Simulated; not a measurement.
**SiH3Br (SMILES [SiH3]Br) at CCSD/STO-3G**

Aim: the vertical ionisation energy of SiH3Br at CCSD/STO-3G, from 2 runs. 

Program for the calculation: unnamed code.

56 further runs of the same task are left out: 6 that didn't finish, 50 set aside as unsound or not needed.

**What is known from experiment.**

All values here refer to gaseous SiH₃Br and are taken from reference compilations.

Microwave spectroscopy gives the Si–Br bond length. One compilation lists 2.210 Å [4]; another lists 2.209 Å [3], an old value that is labelled as an equilibrium length but is probably an effective one. An effective length includes zero-point motion and would normally exceed the minimum-energy distance by a few thousandths of an ångström, more than the difference between the two entries.

Four of the molecule's six fundamentals, all from vibrational spectroscopy, are given here. The two Si–H stretches nearly coincide, with the symmetric ν₁ (a₁) at 2200 cm⁻¹ and the degenerate ν₄ (e) at 2196 cm⁻¹ [2]. The symmetric SiH₃ deformation ν₂ (a₁) lies at 930 cm⁻¹, and the Si–Br stretch ν₃ (a₁) at 430 cm⁻¹ [2]. These are observed transitions, not harmonic frequencies. Anharmonicity matters most for the Si–H stretches, whose harmonic wavenumbers lie higher by roughly 80 cm⁻¹, far more than the separation of ν₁ and ν₄.

Gas-phase measurement of the electric dipole moment gives a total of 1.33 ± 0.03 D [1].

Photoelectron spectroscopy of the gas gives a Si 2p binding energy of 108.0 eV [5], quoted as one energy for the 2p level as a whole.

Sources

[1] a printed reference work, on gas-phase electric dipole moments of inorganic molecules
[2] a printed reference work, on vibrational frequencies of small polyatomic molecules
[3] a printed reference work, on microwave rotational spectra and molecular bond lengths
[4] a printed reference work, on gas-phase molecular structures of inorganic molecules
[5] a printed reference work, on core-level binding energies from photoelectron spectroscopy

This is context; the session makes no direct comparison.

### 1 The molecule

The species is SiH3Br (5 atoms), meant as a singlet with charge 0. As SMILES, `[SiH3]Br`. The shape is that of a PBE0-D4/def2-TZVP optimisation.

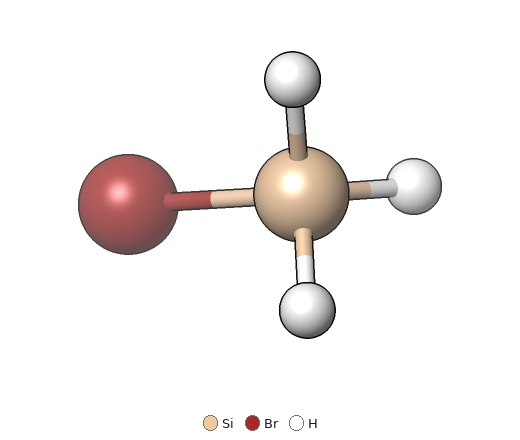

The structure, seen from a chosen angle (silicon light orange, bromine red, hydrogen white).

### 2 A single-point energy at CCSD/STO-3G

The input, run.yaml:

```yaml
crystal:
  periodic: [false, false, false]
  atoms:
    - {symbol: Si, position_ang: [-0.147420, 0.056100, -0.043220]}
    - {symbol: Br, position_ang: [1.853020, -0.705130, 0.543250]}
    - {symbol: H, position_ang: [-1.064550, -0.105170, 1.107850]}
    - {symbol: H, position_ang: [-0.625550, -0.731350, -1.202270]}
    - {symbol: H, position_ang: [-0.015510, 1.485560, -0.405610]}
basis:
  gaussian:
    orbitals: STO-3G
magnetization:
  spin_polarized: false
  initial_magnetization: 0
correlation:
  method: ccsd
  frozen_orbitals: {Br: 9, H: 0, Si: 5}
accuracy: high
scf:
  omitted_lower_state_checks: [cluster_reference, increment]
```

On the command line:

```bash
$ dft run run.yaml --threads 1 --pin off --max-ram 3480MiB --events-out events.jsonl --progress --plain --runs-dir runs
```

What it wrote, cut to the lines that bear on the results:

```text
Warning: RAYON_NUM_THREADS=1 ignored (pool sized by the plan → 1); use --threads N
Functional definition: HF
  name "HF"
[...]
441 factors; integrals over basis functions are off by at most 9.1e-9 eV
[...]
mean field -77064.05251989 eV, -2832.0516942151 hartree, gradient 3.4e-8 eV, S^2 0.000000; 0 other end points of the search recorded, 0 dependent functions left out
14 core orbitals not correlated: weight in the atoms' cores, before any rotation towards them, 1.000 or more for the frozen orbitals, at most 0.000 for the correlated occupied ones
reference -77064.05251989 eV, -2832.0516942151 hartree; 12, 12 occupied and 4, 4 virtual orbitals, 441 factors
second order -1.25623261 eV of doubles, -0.00000000 eV of singles
cycle   1  -1.62396712 eV  change   -3.7e-1 eV  update   5.2e-2
[...]
cycle  17  -1.82890077 eV  change   -1.4e-9 eV  update  5.1e-10
Total energy: -77065.88142067 eV, -2832.1189050789 hartree
Checks for a lower state left out: cluster_reference, increment
```

Wall time 0.34 s (1 thread of Arm Neoverse V1, shared host).

### 3 The doublet cation

The input, input.yaml:

```yaml
crystal:
  periodic: [false, false, false]
  atoms:
    - {symbol: Si, position_ang: [-0.147420, 0.056100, -0.043220]}
    - {symbol: Br, position_ang: [1.853020, -0.705130, 0.543250]}
    - {symbol: H, position_ang: [-1.064550, -0.105170, 1.107850]}
    - {symbol: H, position_ang: [-0.625550, -0.731350, -1.202270]}
    - {symbol: H, position_ang: [-0.015510, 1.485560, -0.405610]}
basis:
  gaussian:
    orbitals: STO-3G
total_charge: 1
magnetization:
  spin_polarized: true
  initial_magnetization: 1
correlation:
  method: ccsd
  frozen_orbitals: {Br: 9, H: 0, Si: 5}
accuracy: high
scf:
  omitted_lower_state_checks: [cluster_reference, increment]
```

On the command line:

```bash
$ dft run input.yaml --threads 1 --pin off --max-ram 3480MiB --events-out events.jsonl --progress --plain --runs-dir runs
```

What it wrote, cut to the lines that bear on the results:

```text
Warning: RAYON_NUM_THREADS=1 ignored (pool sized by the plan → 1); use --threads N
[... 2 set-up lines as earlier in the session ...]
[...]
441 factors; integrals over basis functions are off by at most 9.1e-9 eV
[...]
mean field -77056.48614548 eV, -2831.7736350840 hartree, gradient 4.8e-8 eV, S^2 0.752275; 10 other end points of the search recorded, 0 dependent functions left out
14 core orbitals not correlated: weight in the atoms' cores, before any rotation towards them, 1.000 or more for the frozen orbitals, at most 0.000 for the correlated occupied ones
reference -77056.48614548 eV, -2831.7736350840 hartree; 12, 11 occupied and 4, 5 virtual orbitals, 441 factors
second order -1.20736750 eV of doubles, -0.00000000 eV of singles
cycle   1  -1.58073925 eV  change   -3.7e-1 eV  update   5.4e-2
[...]
cycle  20  -1.80796756 eV  change   -1.3e-9 eV  update   1.7e-9
Total energy: -77058.29411304 eV, -2831.8400766666 hartree
Checks for a lower state left out: cluster_reference, increment
```

Run time: 2.4 s. Hardware: 1 thread of Arm Neoverse V1, shared host; peak memory 0.11 GiB.

### 4 What came out

At CCSD/STO-3G, 14 core orbitals frozen:

```
                                                    quantity           value
                                singlet SiH3Br: total energy  -2832.11891 Eh
singlet SiH3Br: correlation energy (14 core orbitals frozen)       -67.2 mEh
                               singlet SiH3Br: T1 diagnostic           0.004
                                doublet cation: total energy  -2831.84008 Eh
doublet cation: correlation energy (14 core orbitals frozen)       -66.4 mEh
           doublet cation: ⟨S²⟩ of the reference determinant           0.752
                               doublet cation: T1 diagnostic           0.009
          vertical ionisation energy (to the doublet cation)        7.587 eV
```

**Reading.** Removing an electron at fixed nuclei costs 7.59 eV (732 kJ/mol). In a minimal basis such a difference can be off by several eV, whatever the method.
